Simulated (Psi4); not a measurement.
**PH (SMILES [PH]): UOMP2/cc-pVTZ (density fitting for correlation)**

What is the vertical ionisation energy of PH at UOMP2/cc-pVTZ (density fitting for correlation)? 

The calculation is run with Psi4 1.11.

2 further runs of the same task are left out: 1 that didn't finish, 1 set aside as unsound or not needed.

**What is known from experiment.**

The values here are for the free PH radical in the gas phase and its deuterated form PD, all taken from reference works. For the X ³Σ⁻ ground state, an equilibrium P–H bond length of 1.422 Å is tabulated [2]. Rotational analysis of the emission bands of ³¹P²H gives r₀ = 1.429 Å in the same state and 1.461 Å in the excited A ³Π state [3], so the bond lengthens by 0.032 Å on excitation. The r₀ values are effective lengths for the lowest vibrational level and include zero-point motion, which makes them longer than the equilibrium length by roughly 0.01 Å.

The rotational constants B₀, from the electronic emission spectrum, are 8.412 cm⁻¹ (X ³Σ⁻) and 8.025 cm⁻¹ (A ³Π) for ³¹P¹H, and 4.363 and 4.175 cm⁻¹ for the same two states of ³¹P²H [3]. Deuteration nearly halves B₀ because it almost doubles the reduced mass, while the drop from X to A in both isotopologues reflects the longer bond of the excited state. These constants also refer to the lowest vibrational level, and so lie slightly below the equilibrium constants.

The harmonic frequency ωₑ of the ground state is tabulated as 2380 cm⁻¹ [2], but this is an old value, and later measurements give about 2365 cm⁻¹. The electron affinity of the neutral radical is 1.03 eV [1].

Sources

[1] a printed reference work, on molecular dipole moments, polarizabilities and electron affinities
[2] a printed reference work, on ab initio calculations of small molecule properties
[3] a printed reference work, on spectroscopic constants of diatomic molecules

The runs below aren't set against these values.

### Step 1. The molecule

PH: 2 atoms, total charge 0, spin state triplet. As SMILES, `[PH]`. The shape is that of a PBE0-D4/def2-TZVP optimisation.

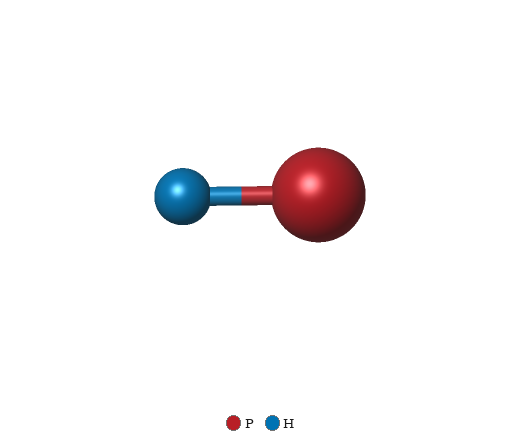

The structure, seen from a chosen angle (phosphorus red, hydrogen blue).

### Step 2. The energy at UOMP2/cc-pVTZ (density fitting for correlation)

job.json

```json
{
 "schema_name": "qcschema_input",
 "schema_version": 1,
 "molecule": {
  "schema_name": "qcschema_molecule",
  "schema_version": 2,
  "symbols": ["P", "H"],
  "geometry": [0.0, 0.0, -0.0276089, 0.0, 0.0, 2.67146803],
  "molecular_charge": 0,
  "molecular_multiplicity": 3,
  "fix_symmetry": "c1"
 },
 "driver": "energy",
 "model": {
  "method": "omp2",
  "basis": "cc-pVTZ"
 },
 "keywords": {
  "reference": "uhf",
  "puream": true,
  "e_convergence": 1e-09,
  "d_convergence": 1e-08,
  "scf_type": "pk",
  "num_frozen_docc": 5,
  "maxiter": 100
 }
}
```

Started as:

```bash
$ psi4 --qcschema job.json -n 1 --memory 2200MB
```

stdout (excerpt; [...] marks lines left out):

```text
[...]
  Running in c1 symmetry.
[...]
  Nuclear repulsion =    5.557455526100918
[...]
  Multiplicity = 3
[...]
  Nalpha       = 9
  Nbeta        = 7
[...]
    Number of basis functions: 48
[...]
   @UHF iter   1:  -341.28150241547240   -6.04467e-01   2.79802e-03 ADIIS/DIIS
[...]
   @UHF iter  12:  -341.29769969667501   -7.95808e-13   2.74177e-09 DIIS
[...]
   @S^2 Observed:                2.027044270E+00
[...]
    Orbital Energies [Eh]
    ---------------------
    Alpha Occupied:
       1A    -79.968888     2A     -7.511689     3A     -5.413249
       4A     -5.413249     5A     -5.397732     6A     -0.849433
       7A     -0.473900     8A     -0.385622     9A     -0.385622
    Alpha Virtual:
      10A      0.146420    11A      0.284453    12A      0.388140
      13A      0.388140    14A      0.398777    15A      0.398777
      16A      0.407175    17A      0.407175    18A      0.408042
      19A      0.527024    20A      0.742590    21A      0.997716
      22A      0.997716    23A      1.273911    24A      1.489400
      25A      1.489400    26A      1.493866    27A      1.493866
[...]
  @UHF Final Energy:  -341.29769969667501
   => Energetics <=
    Nuclear Repulsion Energy =              5.5574555261009175
    One-Electron Energy =                -483.1806016045664478
    Two-Electron Energy =                 136.3254463817905275
    Total Energy =                       -341.2976996966750107
  UHF NO Occupations:
  HONO-2 :    7  A 1.9871349
  HONO-1 :    8  A 1.0000000
[...]
 Multipole Moments:
 ------------------------------------------------------------------------------------
     Multipole            Electronic (a.u.)      Nuclear  (a.u.)        Total (a.u.)
 ------------------------------------------------------------------------------------
 L = 1.  Multiply by 2.5417464519 to convert [e a0] to [Debye]
 Dipole X            :         -0.0000000            0.0000000           -0.0000000
 Dipole Y            :          0.0000000            0.0000000            0.0000000
 Dipole Z            :         -1.1270860            1.3381952            0.2111092
 Magnitude           :                                                    0.2111092
[...]
	Warning: cc_lambda option is changed to TRUE
	For this residual convergence, default PCG convergence is:     1.00e-07
[...]
	DF-SCS-MP2 Total Energy (a.u.)     :  -341.40601871626495
	DF-SOS-MP2 Total Energy (a.u.)     :  -341.40704921457802
[...]
	DF-SCS-OMP2 Total Energy (a.u.)    :  -341.40808277714092
	DF-SOS-OMP2 Total Energy (a.u.)    :  -341.40048120435722
	DF-SCS(N)-OMP2 Total Energy (a.u.) :  -341.33626558819759
[...]
	DF-OMP2 Total Energy (a.u.)        :  -341.40589393596429
[...]
```

The result, in JSON:

```text
{
 "driver": "energy",
 "model": {
  "method": "omp2",
  "basis": "cc-pVTZ"
 },
 "success": true,
 "return_result": -341.4058939359643,
 "properties": {
  "calcinfo_nbasis": 48,
  "calcinfo_nmo": 48,
  "calcinfo_nalpha": 9,
  "calcinfo_nbeta": 7,
  "calcinfo_natom": 2,
  "nuclear_repulsion_energy": 5.5574555261009175,
  "return_energy": -341.4058939359643,
  "scf_one_electron_energy": -483.18060160456645,
  "scf_two_electron_energy": 136.32544638179053,
  "scf_dipole_moment": [-3.4452995393325565e-15, 1.2835638513722957e-15, 0.2111091924965982],
  "scf_total_energy": -341.297699696675,
  "scf_iterations": 12,
  "mp2_same_spin_correlation_energy": -0.022143009192285883,
  "mp2_opposite_spin_correlation_energy": -0.08411501377154071,
  "mp2_singles_energy": 0.0,
  "mp2_doubles_energy": -0.10625802296382658,
  "mp2_correlation_energy": -0.10625802296380016,
  "mp2_total_energy": -341.4039577196388
 }
}
```

It took 32 s on 1 thread of Intel Xeon at 2.50GHz (Skylake/Cascade Lake), shared host; peak memory 0.39 GiB.

### Step 3. The doublet cation, same level

job.json

```json
{
  "schema_name": "qcschema_input",
  "schema_version": 1,
  "molecule": {
    "schema_name": "qcschema_molecule",
    "schema_version": 2,
    "symbols": ["P", "H"],
    "geometry": [0.0, 0.0, -0.0276089, 0.0, 0.0, 2.67146803],
    "molecular_charge": 1,
    "molecular_multiplicity": 2,
    "fix_symmetry": "c1"
  },
  "driver": "energy",
  "model": {
    "method": "omp2",
    "basis": "cc-pVTZ"
  },
  "keywords": {
    "reference": "uhf",
    "puream": true,
    "e_convergence": 1e-09,
    "d_convergence": 1e-08,
    "scf_type": "pk",
    "num_frozen_docc": 5,
    "maxiter": 100
  }
}
```

Started as:

```bash
$ psi4 --qcschema job.json -n 1 --memory 2200MB
```

stdout (excerpt; [...] marks lines left out):

```text
[...]
  Running in c1 symmetry.
[...]
  Nuclear repulsion =    5.557455526100918
[...]
  Multiplicity = 2
[...]
  Nalpha       = 8
  Nbeta        = 7
[...]
    Number of basis functions: 48
[...]
   @UHF iter   1:  -340.90277917548912   -2.25744e-01   3.99045e-03 DIIS/ADIIS
[...]
   @UHF iter  12:  -340.94271766918365   -9.09495e-13   3.52998e-09 DIIS
[...]
   @S^2 Observed:                7.666266681E-01
[...]
  @UHF Final Energy:  -340.94271766918365
   => Energetics <=
    Nuclear Repulsion Energy =              5.5574555261009175
    One-Electron Energy =                -477.3385623654763776
    Two-Electron Energy =                 130.8383891701918174
    Total Energy =                       -340.9427176691836507
  UHF NO Occupations:
  HONO-2 :    6  A 1.9996898
  HONO-1 :    7  A 1.9919696
[...]
 Multipole Moments:
 ------------------------------------------------------------------------------------
     Multipole            Electronic (a.u.)      Nuclear  (a.u.)        Total (a.u.)
 ------------------------------------------------------------------------------------
 L = 1.  Multiply by 2.5417464519 to convert [e a0] to [Debye]
 Dipole X            :         -0.0000000            0.0000000           -0.0000000
 Dipole Y            :          0.0000000            0.0000000            0.0000000
 Dipole Z            :         -0.9584453            1.3381952            0.3797500
 Magnitude           :                                                    0.3797500
[...]
	Warning: cc_lambda option is changed to TRUE
	For this residual convergence, default PCG convergence is:     1.00e-07
[...]
	DF-SCS-MP2 Total Energy (a.u.)     :  -341.04019347891403
	DF-SOS-MP2 Total Energy (a.u.)     :  -341.04424289528004
[...]
	DF-SCS-OMP2 Total Energy (a.u.)    :  -341.04174003623052
	DF-SOS-OMP2 Total Energy (a.u.)    :  -341.03784572317483
	DF-SCS(N)-OMP2 Total Energy (a.u.) :  -340.96220457446310
[...]
	DF-OMP2 Total Energy (a.u.)        :  -341.03349480873646
[...]
```

The result, in JSON:

```text
{
 "driver": "energy",
 "model": {
  "method": "omp2",
  "basis": "cc-pVTZ"
 },
 "success": true,
 "return_result": -341.03349480873646,
 "properties": {
  "calcinfo_nbasis": 48,
  "calcinfo_nmo": 48,
  "calcinfo_nalpha": 8,
  "calcinfo_nbeta": 7,
  "calcinfo_natom": 2,
  "nuclear_repulsion_energy": 5.5574555261009175,
  "return_energy": -341.03349480873646,
  "scf_one_electron_energy": -477.3385623654764,
  "scf_two_electron_energy": 130.83838917019182,
  "scf_dipole_moment": [-9.964953052113862e-15, 3.75944081317331e-15, 0.37974996777753023],
  "scf_total_energy": -340.94271766918365,
  "scf_iterations": 12,
  "mp2_same_spin_correlation_energy": -0.011280649231821309,
  "mp2_opposite_spin_correlation_energy": -0.07809632776646488,
  "mp2_singles_energy": 0.0,
  "mp2_doubles_energy": -0.08937697699828619,
  "mp2_correlation_energy": -0.08937697699826685,
  "mp2_total_energy": -341.0320946461819
 }
}
```

Run time: 24 s. Hardware: 1 thread of Intel Xeon at 2.50GHz (Skylake/Cascade Lake), shared host; peak memory 0.39 GiB.

### Step 4. Summary of results

At UOMP2/cc-pVTZ (density fitting for correlation), 5 core orbitals frozen:

| quantity | value |
| --- | --- |
| triplet PH: total energy | -341.40589 Eh |
| triplet PH: HOMO energy (Hartree–Fock orbitals) (highest over α and β) | -10.49 eV |
| triplet PH: LUMO energy (Hartree–Fock orbitals) (lowest over α and β) | 1.33 eV |
| triplet PH: correlation energy (5 core orbitals frozen) | -108.2 mEh |
| triplet PH: ⟨S²⟩ of the reference determinant | 2.027 |
| doublet cation: total energy | -341.03349 Eh |
| doublet cation: HOMO energy (Hartree–Fock orbitals) (highest over α and β) | -19.27 eV |
| doublet cation: LUMO energy (Hartree–Fock orbitals) (lowest over α and β) | -8.90 eV |
| doublet cation: correlation energy (5 core orbitals frozen) | -90.8 mEh |
| doublet cation: ⟨S²⟩ of the reference determinant | 0.767 |
| vertical ionisation energy (to the doublet cation) | 10.133 eV |

What this shows: The vertical ionisation energy comes to 10.13 eV (978 kJ/mol).
